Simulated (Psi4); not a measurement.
# OF2 (oxygen difluoride): BP86/6-31G(d) (spherical functions, sweep point 8)

What is the vertical electron affinity of OF2 (oxygen difluoride) at BP86/6-31G* (spherical functions, sweep point 8)? 

Program for the calculation: Psi4 1.11.

4 further runs of the same task are left out: 4 set aside as unsound or not needed.

**What is known from experiment.**

Oxygen difluoride, F₂O: measured properties of the free molecule

Oxygen difluoride is a bent molecule of C₂ᵥ symmetry, in which two equal single bonds join the fluorine atoms to a central oxygen that keeps two lone pairs. All values here are for the gas and come from reference works.

Microwave spectroscopy gives an equilibrium O–F distance of 1.4053 Å and an equilibrium F–O–F angle of 103.07° [6]. Another compilation lists 1.42 Å [5], an older value that is too long by about 0.015 Å. The angle hardly changes between compilations: 103.1° for the effective r₀ structure [4] and 103.2° [5].

Because the two fluorine atoms lie close to the axis of least inertia, the molecule is a near-prolate asymmetric top. Its rotational constants in the ground vibrational level are A₀ = 1.961 cm⁻¹, B₀ = 0.363 cm⁻¹ and C₀ = 0.306 cm⁻¹ [4].

Although the bonds are polar, the total dipole moment is small, listed as 0.297 D [7] and 0.30 D [8]. A further entry of 0.2 D [5] is old and coarse, and is too low.

The bonds are weak, and the molecule lies slightly above its elements in enthalpy. The formation enthalpy of the ideal gas at 0 K is 6.40 ± 0.38 kcal/mol [3]. The standard enthalpy of formation is given as 24.7 kJ/mol [1], or about 5.9 kcal/mol; an older compiled value at 298.15 K is 5.5 kcal/mol [2], which is somewhat low. The step from 6.40 to 5.9 kcal/mol is about what the heat contents of the molecule and its elements require between 0 K and room temperature. Zero-point energy matters here: it raises the 0 K formation enthalpy by roughly 0.7 kcal/mol over the static reaction energy, which is more than the quoted uncertainty.

Sources

[1] a printed reference work, on thermochemical data of elements and inorganic compounds
[2] a printed reference work, on heats and free energies of formation, inorganic compounds
[3] a printed reference work, on enthalpies of formation of small gas molecules
[4] a printed reference work, on rotational constants and geometry of small molecules
[5] a printed reference work, on dipole moments and bond data of small molecules
[6] a printed reference work, on gas-phase molecular structures of inorganic molecules
[7] a printed reference work, on dielectric and surface properties of inorganic substances
[8] a printed reference work, on bond lengths and dipole moments of small molecules

The runs below aren't set against these values.

## (1) The molecule

The species is OF2 (3 atoms), meant as a singlet with charge 0. As SMILES, `FOF`. Geometry: relaxed at PBE0-D4/def2-TZVP.

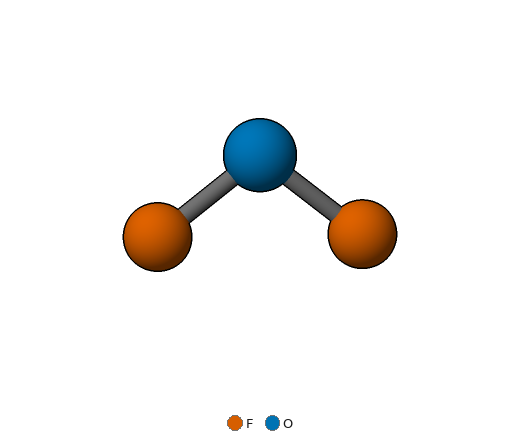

The structure, seen from a chosen angle (fluorine orange, oxygen blue).

## (2) A single-point energy at BP86/6-31G(d) (spherical functions, sweep point 8)

Input file job.in:

```
memory 1600 MB

molecule molecule1 {
  0 1
  F      1.80145702    -0.64243129     0.92269657
  O      0.00098266     1.06563546     0.11723861
  F     -1.80243967    -0.42322306    -1.03993518
  units bohr
  symmetry c1
}

set globals {
  basis 6-31G*
  puream true
  scf_type pk
  dft_radial_points 250
  dft_spherical_points 1202
}

energy('bp86')
```

On the command line:

```bash
$ psi4 job.in job.out -n 1
```

job.out:

```text
[...]
  Running in c1 symmetry.
[...]
  Nuclear repulsion =   74.899326465637344
[...]
  Multiplicity = 1
[...]
  Nalpha       = 13
  Nbeta        = 13
[...]
    Number of basis functions: 42
[...]
   @RKS iter   1:  -274.63913660770100   -2.43365e-01   6.12840e-03 ADIIS/DIIS
[...]
   @RKS iter   7:  -274.66099302514579   -2.72514e-08   7.88627e-07 DIIS
[...]
    Orbital Energies [Eh]
    ---------------------
    Doubly Occupied:
       1A    -24.361884     2A    -24.361867     3A    -18.986772
       4A     -1.241498     5A     -1.123752     6A     -0.842882
       7A     -0.565164     8A     -0.508649     9A     -0.469088
      10A     -0.375804    11A     -0.375240    12A     -0.363934
      13A     -0.252692
[...]
  @RKS Final Energy:  -274.66099302514579
   => Energetics <=
    Nuclear Repulsion Energy =             74.8993264656373441
    One-Electron Energy =                -530.4657528754164559
    Two-Electron Energy =                 210.2499481418999210
    DFT Exchange-Correlation Energy =     -29.3445147572665981
    Empirical Dispersion Energy =           0.0000000000000000
    VV10 Nonlocal Energy =                  0.0000000000000000
    Total Energy =                       -274.6609930251457854
[...]
 Multipole Moments:
 ------------------------------------------------------------------------------------
     Multipole            Electronic (a.u.)      Nuclear  (a.u.)        Total (a.u.)
 ------------------------------------------------------------------------------------
 L = 1.  Multiply by 2.5417464519 to convert [e a0] to [Debye]
 Dipole X            :         -0.0230756            0.0256463            0.0025707
 Dipole Y            :         -0.4295247            0.4778271            0.0483024
 Dipole Z            :         -0.0000000            0.0000000           -0.0000000
 Magnitude           :                                                    0.0483708
[...]
```

Wall time 12 s (1 thread of Intel Xeon at 2.70GHz, shared host); peak memory 1.2 GiB.

## (3) The doublet anion

Input file input.in:

```
memory 1600 MB

molecule molecule1 {
  -1 2
  F      1.80145702    -0.64243129     0.92269657
  O      0.00098266     1.06563546     0.11723861
  F     -1.80243967    -0.42322306    -1.03993518
  units bohr
  symmetry c1
}

set {
  basis                6-31G*
  reference            uks
  puream               true
  scf_type             pk
  dft_radial_points    250
  dft_spherical_points 1202
  maxiter              100
}

energy('bp86')
print_variables()
```

On the command line:

```bash
$ psi4 input.in input.out -n 1
```

input.out:

```text
[...]
  Running in c1 symmetry.
[...]
  Nuclear repulsion =   74.899326465637344
[...]
  Multiplicity = 2
[...]
  Nalpha       = 14
  Nbeta        = 13
[...]
    Number of basis functions: 42
[...]
   @UKS iter   1:  -274.46680773962203   -7.10359e-02   1.29311e-02 ADIIS/DIIS
[...]
   @UKS iter   9:  -274.56862089449248   -1.80762e-09   3.00934e-07 DIIS
[...]
   @S^2 Observed:                7.514424270E-01
[...]
    Orbital Energies [Eh]
    ---------------------
    Alpha Occupied:
       1A    -23.928279     2A    -23.928258     3A    -18.496549
       4A     -0.824602     5A     -0.721957     6A     -0.443443
       7A     -0.164542     8A     -0.116531     9A     -0.075357
      10A      0.009641    11A      0.011464    12A      0.025275
      13A      0.149170    14A      0.296946
    Alpha Virtual:
      15A      0.327396    16A      1.075396    17A      1.090626
      18A      1.149024    19A      1.289629    20A      1.348893
      21A      1.442463    22A      1.453784    23A      1.474979
      24A      1.491960    25A      1.573061    26A      1.733649
[...]
  @UKS Final Energy:  -274.56862089449248
   => Energetics <=
    Nuclear Repulsion Energy =             74.8993264656373441
    One-Electron Energy =                -541.0480100332657685
    Two-Electron Energy =                 221.4837632221338595
    DFT Exchange-Correlation Energy =     -29.9037005489978966
    Empirical Dispersion Energy =           0.0000000000000000
    VV10 Nonlocal Energy =                  0.0000000000000000
    Total Energy =                       -274.5686208944924829
[...]
 Multipole Moments:
 ------------------------------------------------------------------------------------
     Multipole            Electronic (a.u.)      Nuclear  (a.u.)        Total (a.u.)
 ------------------------------------------------------------------------------------
 L = 1.  Multiply by 2.5417464519 to convert [e a0] to [Debye]
 Dipole X            :         -0.0302957            0.0256463           -0.0046495
 Dipole Y            :         -0.5656352            0.4778271           -0.0878080
 Dipole Z            :         -0.0000000            0.0000000           -0.0000000
 Magnitude           :                                                    0.0879311
[...]
```

It took 18 s on 1 thread of Intel Xeon at 2.70GHz, shared host; peak memory 1.2 GiB.

## (4) Summary of results

Level: BP86/6-31G* (spherical functions, sweep point 8).

| quantity | value |
| --- | --- |
| singlet OF2: total energy | -274.66099 Eh |
| singlet OF2: dipole moment | 0.12 D |
| singlet OF2: HOMO energy | -6.88 eV |
| singlet OF2: LUMO energy | -3.02 eV |
| singlet OF2: HOMO–LUMO gap | 3.86 eV |
| doublet anion: total energy | -274.56862 Eh |
| doublet anion: HOMO energy (highest over α and β) | 8.08 eV |
| doublet anion: LUMO energy (lowest over α and β) | 8.91 eV |
| doublet anion: ⟨S²⟩ | 0.751 |
| vertical electron affinity (to the doublet anion) | -2.514 eV |

**Reading.** The anion lies 2.51 eV (243 kJ/mol) above the neutral: the electron isn't bound at this level, and such a value depends on the basis. Without diffuse functions anions come out too high. The HOMO (doublet anion) lies at positive energy, 8.08 eV, as semi-local functionals often give for anions; only total energies tell whether the electron is bound.
